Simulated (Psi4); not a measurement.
**SiH3Br (SMILES [SiH3]Br): TPSS/def2-TZVP**

What is the vertical ionisation energy of SiH3Br at TPSS/def2-TZVP? 

The calculation is run with Psi4 1.11.

10 further runs of the same task are left out: 6 that didn't finish, 4 set aside as unsound or not needed.

**What is known from experiment.**

All values here refer to gaseous SiH₃Br and are taken from reference compilations.

Microwave spectroscopy gives the Si–Br bond length. One compilation lists 2.210 Å [4]; another lists 2.209 Å [3], an old value that is labelled as an equilibrium length but is probably an effective one. An effective length includes zero-point motion and would normally exceed the minimum-energy distance by a few thousandths of an ångström, more than the difference between the two entries.

Four of the molecule's six fundamentals, all from vibrational spectroscopy, are given here. The two Si–H stretches nearly coincide, with the symmetric ν₁ (a₁) at 2200 cm⁻¹ and the degenerate ν₄ (e) at 2196 cm⁻¹ [2]. The symmetric SiH₃ deformation ν₂ (a₁) lies at 930 cm⁻¹, and the Si–Br stretch ν₃ (a₁) at 430 cm⁻¹ [2]. These are observed transitions, not harmonic frequencies. Anharmonicity matters most for the Si–H stretches, whose harmonic wavenumbers lie higher by roughly 80 cm⁻¹, far more than the separation of ν₁ and ν₄.

Gas-phase measurement of the electric dipole moment gives a total of 1.33 ± 0.03 D [1].

Photoelectron spectroscopy of the gas gives a Si 2p binding energy of 108.0 eV [5], quoted as one energy for the 2p level as a whole.

Sources

[1] a printed reference work, on gas-phase electric dipole moments of inorganic molecules
[2] a printed reference work, on vibrational frequencies of small polyatomic molecules
[3] a printed reference work, on microwave rotational spectra and molecular bond lengths
[4] a printed reference work, on gas-phase molecular structures of inorganic molecules
[5] a printed reference work, on core-level binding energies from photoelectron spectroscopy

The runs below aren't set against these values.

## Step 1: Starting point

SiH3Br has 5 atoms, charge 0, and is taken as a singlet. As SMILES, `[SiH3]Br`. The coordinates come from a PBE0-D4/def2-TZVP relaxation.

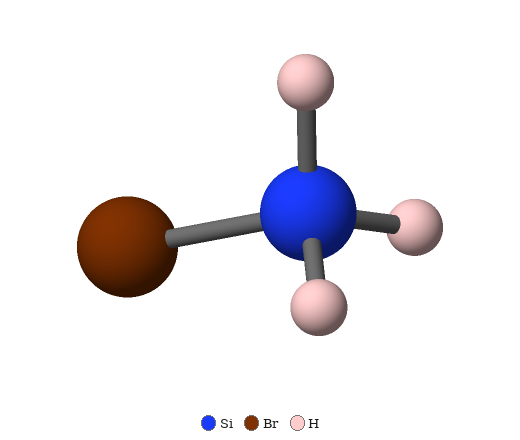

The structure, seen from a chosen angle (silicon blue, bromine brown, hydrogen pink).

## Step 2: The energy at TPSS/def2-TZVP

Input file calc.py:

```python
import psi4

psi4.set_memory('2200 MB')
psi4.set_num_threads(1)
psi4.core.set_output_file('output.dat', False)

m = psi4.geometry("""
0 1
Si    -0.147420     0.056100    -0.043220
Br     1.853020    -0.705130     0.543250
H     -1.064550    -0.105170     1.107850
H     -0.625550    -0.731350    -1.202270
H     -0.015510     1.485560    -0.405610
units angstrom
symmetry c1
""")

psi4.set_options({
    'reference': 'rks',
    'puream': True,
    'e_convergence': 1e-09,
    'd_convergence': 1e-08,
    'scf_type': 'pk',
    'dft_radial_points': 99,
    'dft_spherical_points': 590,
})

e_tot = psi4.energy('tpss/def2-TZVP', molecule=m)
print(f'tpss/def2-TZVP energy: {e_tot:.10f} Eh')
for k, v in sorted(psi4.core.scalar_variables().items()):
    print(f'{k:45s} {v:18.10f}')
```

On the command line:

```sh
$ python calc.py
```

output.dat:

```text
[...]
  Running in c1 symmetry.
[...]
  Nuclear repulsion =  150.830234135502508
[...]
  Multiplicity = 1
[...]
  Nalpha       = 26
  Nbeta        = 26
[...]
    Number of basis functions: 103
[...]
   @RKS iter   1: -2865.05614286255650   -1.24916e+00   1.55262e-02 DIIS/ADIIS
[...]
   @RKS iter  10: -2865.43367451644554   -1.86446e-11   6.95883e-09 DIIS
[...]
    Orbital Energies [Eh]
    ---------------------
    Doubly Occupied:
       1A   -481.727315     2A    -65.710021     3A    -61.945221
       4A    -55.779084     5A    -55.776538     6A    -55.776538
       7A     -8.476417     8A     -6.318964     9A     -6.311220
      10A     -6.311220    11A     -5.144958    12A     -3.521588
      13A     -3.517305    14A     -3.517305    15A     -2.486057
      16A     -2.483886    17A     -2.483886    18A     -2.478054
      19A     -2.478054    20A     -0.725707    21A     -0.507389
      22A     -0.348494    23A     -0.348493    24A     -0.342484
      25A     -0.269965    26A     -0.269965
[...]
  @RKS Final Energy: -2865.43367451644554
   => Energetics <=
    Nuclear Repulsion Energy =            150.8302341355025078
    One-Electron Energy =               -4285.6285255075936220
    Two-Electron Energy =                1382.6543615889459033
    DFT Exchange-Correlation Energy =    -113.2897447333008500
    Empirical Dispersion Energy =           0.0000000000000000
    VV10 Nonlocal Energy =                  0.0000000000000000
    Total Energy =                      -2865.4336745164455351
[...]
 Multipole Moments:
 ------------------------------------------------------------------------------------
     Multipole            Electronic (a.u.)      Nuclear  (a.u.)        Total (a.u.)
 ------------------------------------------------------------------------------------
 L = 1.  Multiply by 2.5417464519 to convert [e a0] to [Debye]
 Dipole X            :          9.6355780          -10.0739417           -0.4383637
 Dipole Y            :         -3.6666335            3.8334458            0.1668123
 Dipole Z            :          2.8248573           -2.9533757           -0.1285183
 Magnitude           :                                                    0.4863189
[...]
```

On the terminal:

```text
tpss/def2-TZVP energy: -2865.4336745164 Eh
CURRENT ENERGY                                  -2865.4336745164
CURRENT REFERENCE ENERGY                        -2865.4336745164
DD SOLVATION ENERGY                                 0.0000000000
DFT FUNCTIONAL TOTAL ENERGY                     -2865.4336745164
DFT TOTAL ENERGY                                -2865.4336745164
DFT VV10 ENERGY                                     0.0000000000
DFT XC ENERGY                                    -113.2897447333
GRID ELECTRONS ALPHA                               25.9999997957
GRID ELECTRONS BETA                                25.9999997957
GRID ELECTRONS TOTAL                               51.9999995915
NUCLEAR REPULSION ENERGY                          150.8302341355
ONE-ELECTRON ENERGY                             -4285.6285255076
PCM POLARIZATION ENERGY                             0.0000000000
PE ENERGY                                           0.0000000000
SCF ITERATION ENERGY                            -2865.4336745164
SCF ITERATIONS                                     10.0000000000
SCF TOTAL ENERGY                                -2865.4336745164
TWO-ELECTRON ENERGY                              1382.6543615889
XC GRID RADIAL POINTS                              99.0000000000
XC GRID SPHERICAL POINTS                          590.0000000000
XC GRID TOTAL POINTS                           277429.0000000000
```

Run time: 47 s. Hardware: 1 thread of Intel Xeon Platinum 8259CL at 2.50GHz (Skylake/Cascade Lake), shared host; peak memory 1 GiB.

## Step 3: The doublet cation

Input file brh3si.xyz:

```xyz
5
BrH3Si
Si    -0.147420     0.056100    -0.043220
Br     1.853020    -0.705130     0.543250
H     -1.064550    -0.105170     1.107850
H     -0.625550    -0.731350    -1.202270
H     -0.015510     1.485560    -0.405610
```

Input file run.py:

```python
import psi4

psi4.set_memory(2200000000)
psi4.set_num_threads(1)
psi4.set_output_file('output.dat', False)

with open('brh3si.xyz') as f:
    atoms = ''.join(f.readlines()[2:])
geom = psi4.geometry('1 2\n' + atoms + 'symmetry c1\nno_reorient\nno_com')

psi4.set_options({
    'basis': 'def2-TZVP',
    'reference': 'uks',
    'puream': True,
    'e_convergence': 1e-09,
    'd_convergence': 1e-08,
    'scf_type': 'pk',
    'dft_radial_points': 99,
    'dft_spherical_points': 590,
    'maxiter': 100,
})

result, w = psi4.energy("TPSS", return_wfn=True)
print(f'total energy {result:.8f} hartree = {result * 27.211386:.5f} eV')
```

On the command line:

```sh
$ python run.py
```

output.dat:

```text
[...]
  Running in c1 symmetry.
[...]
  Nuclear repulsion =  150.830234135502508
[...]
  Multiplicity = 2
[...]
  Nalpha       = 26
  Nbeta        = 25
[...]
    Number of basis functions: 103
[...]
   @UKS iter   1: -2864.75449373204401   -9.47511e-01   1.42773e-02 ADIIS/DIIS
[...]
   @UKS iter  21: -2865.03992957703895   -8.45830e-11   9.42642e-09 DIIS
[...]
   @S^2 Observed:                7.540076931E-01
[...]
    Orbital Energies [Eh]
    ---------------------
    Alpha Occupied:
       1A   -482.037428     2A    -65.945438     3A    -62.253038
       4A    -56.088994     5A    -56.085646     6A    -56.082968
       7A     -8.783934     8A     -6.629772     9A     -6.621342
      10A     -6.613210    11A     -5.381546    12A     -3.758852
      13A     -3.754660    14A     -3.752172    15A     -2.796994
      16A     -2.795933    17A     -2.789783    18A     -2.783464
      19A     -2.782651    20A     -1.021173    21A     -0.748708
      22A     -0.611028    23A     -0.600921    24A     -0.579157
      25A     -0.558889    26A     -0.527877
    Alpha Virtual:
[...]
  @UKS Final Energy: -2865.03992957703895
   => Energetics <=
    Nuclear Repulsion Energy =            150.8302341355025078
    One-Electron Energy =               -4271.0812705220650969
    Two-Electron Energy =                1368.1864425408134593
    DFT Exchange-Correlation Energy =    -112.9753357312902864
    Empirical Dispersion Energy =           0.0000000000000000
    VV10 Nonlocal Energy =                  0.0000000000000000
    Total Energy =                      -2865.0399295770389472
[...]
 Multipole Moments:
 ------------------------------------------------------------------------------------
     Multipole            Electronic (a.u.)      Nuclear  (a.u.)        Total (a.u.)
 ------------------------------------------------------------------------------------
 L = 1.  Multiply by 2.5417464519 to convert [e a0] to [Debye]
 Dipole X            :       -114.1971811          115.4362069            1.2390259
 Dipole Y            :         43.3581414          -43.9268917           -0.5687502
 Dipole Z            :        -33.5813842           33.8424249            0.2610407
 Magnitude           :                                                    1.3880937
[...]
```

Standard output:

```text
total energy -2865.03992958 hartree = -77961.70743 eV
```

Run time: 2 min. Hardware: 1 thread of Intel Xeon Platinum 8259CL at 2.50GHz (Skylake/Cascade Lake), shared host; peak memory 1 GiB.

## Step 4: What came out

Level: TPSS/def2-TZVP.

| quantity | value |
| --- | --- |
| singlet SiH3Br: total energy | -2865.43367 Eh |
| singlet SiH3Br: dipole moment | 1.24 D |
| singlet SiH3Br: HOMO energy | -7.35 eV |
| singlet SiH3Br: LUMO energy | -0.99 eV |
| singlet SiH3Br: HOMO–LUMO gap | 6.36 eV |
| doublet cation: total energy | -2865.03993 Eh |
| doublet cation: HOMO energy (highest over α and β) | -14.11 eV |
| doublet cation: LUMO energy (lowest over α and β) | -13.99 eV |
| doublet cation: ⟨S²⟩ | 0.754 |
| vertical ionisation energy (to the doublet cation) | 10.714 eV |

**Reading.** The vertical ionisation energy comes to 10.71 eV (247 kcal/mol). −ε(HOMO) before ionisation, 7.35 eV, is 3.37 eV below this ionisation energy.
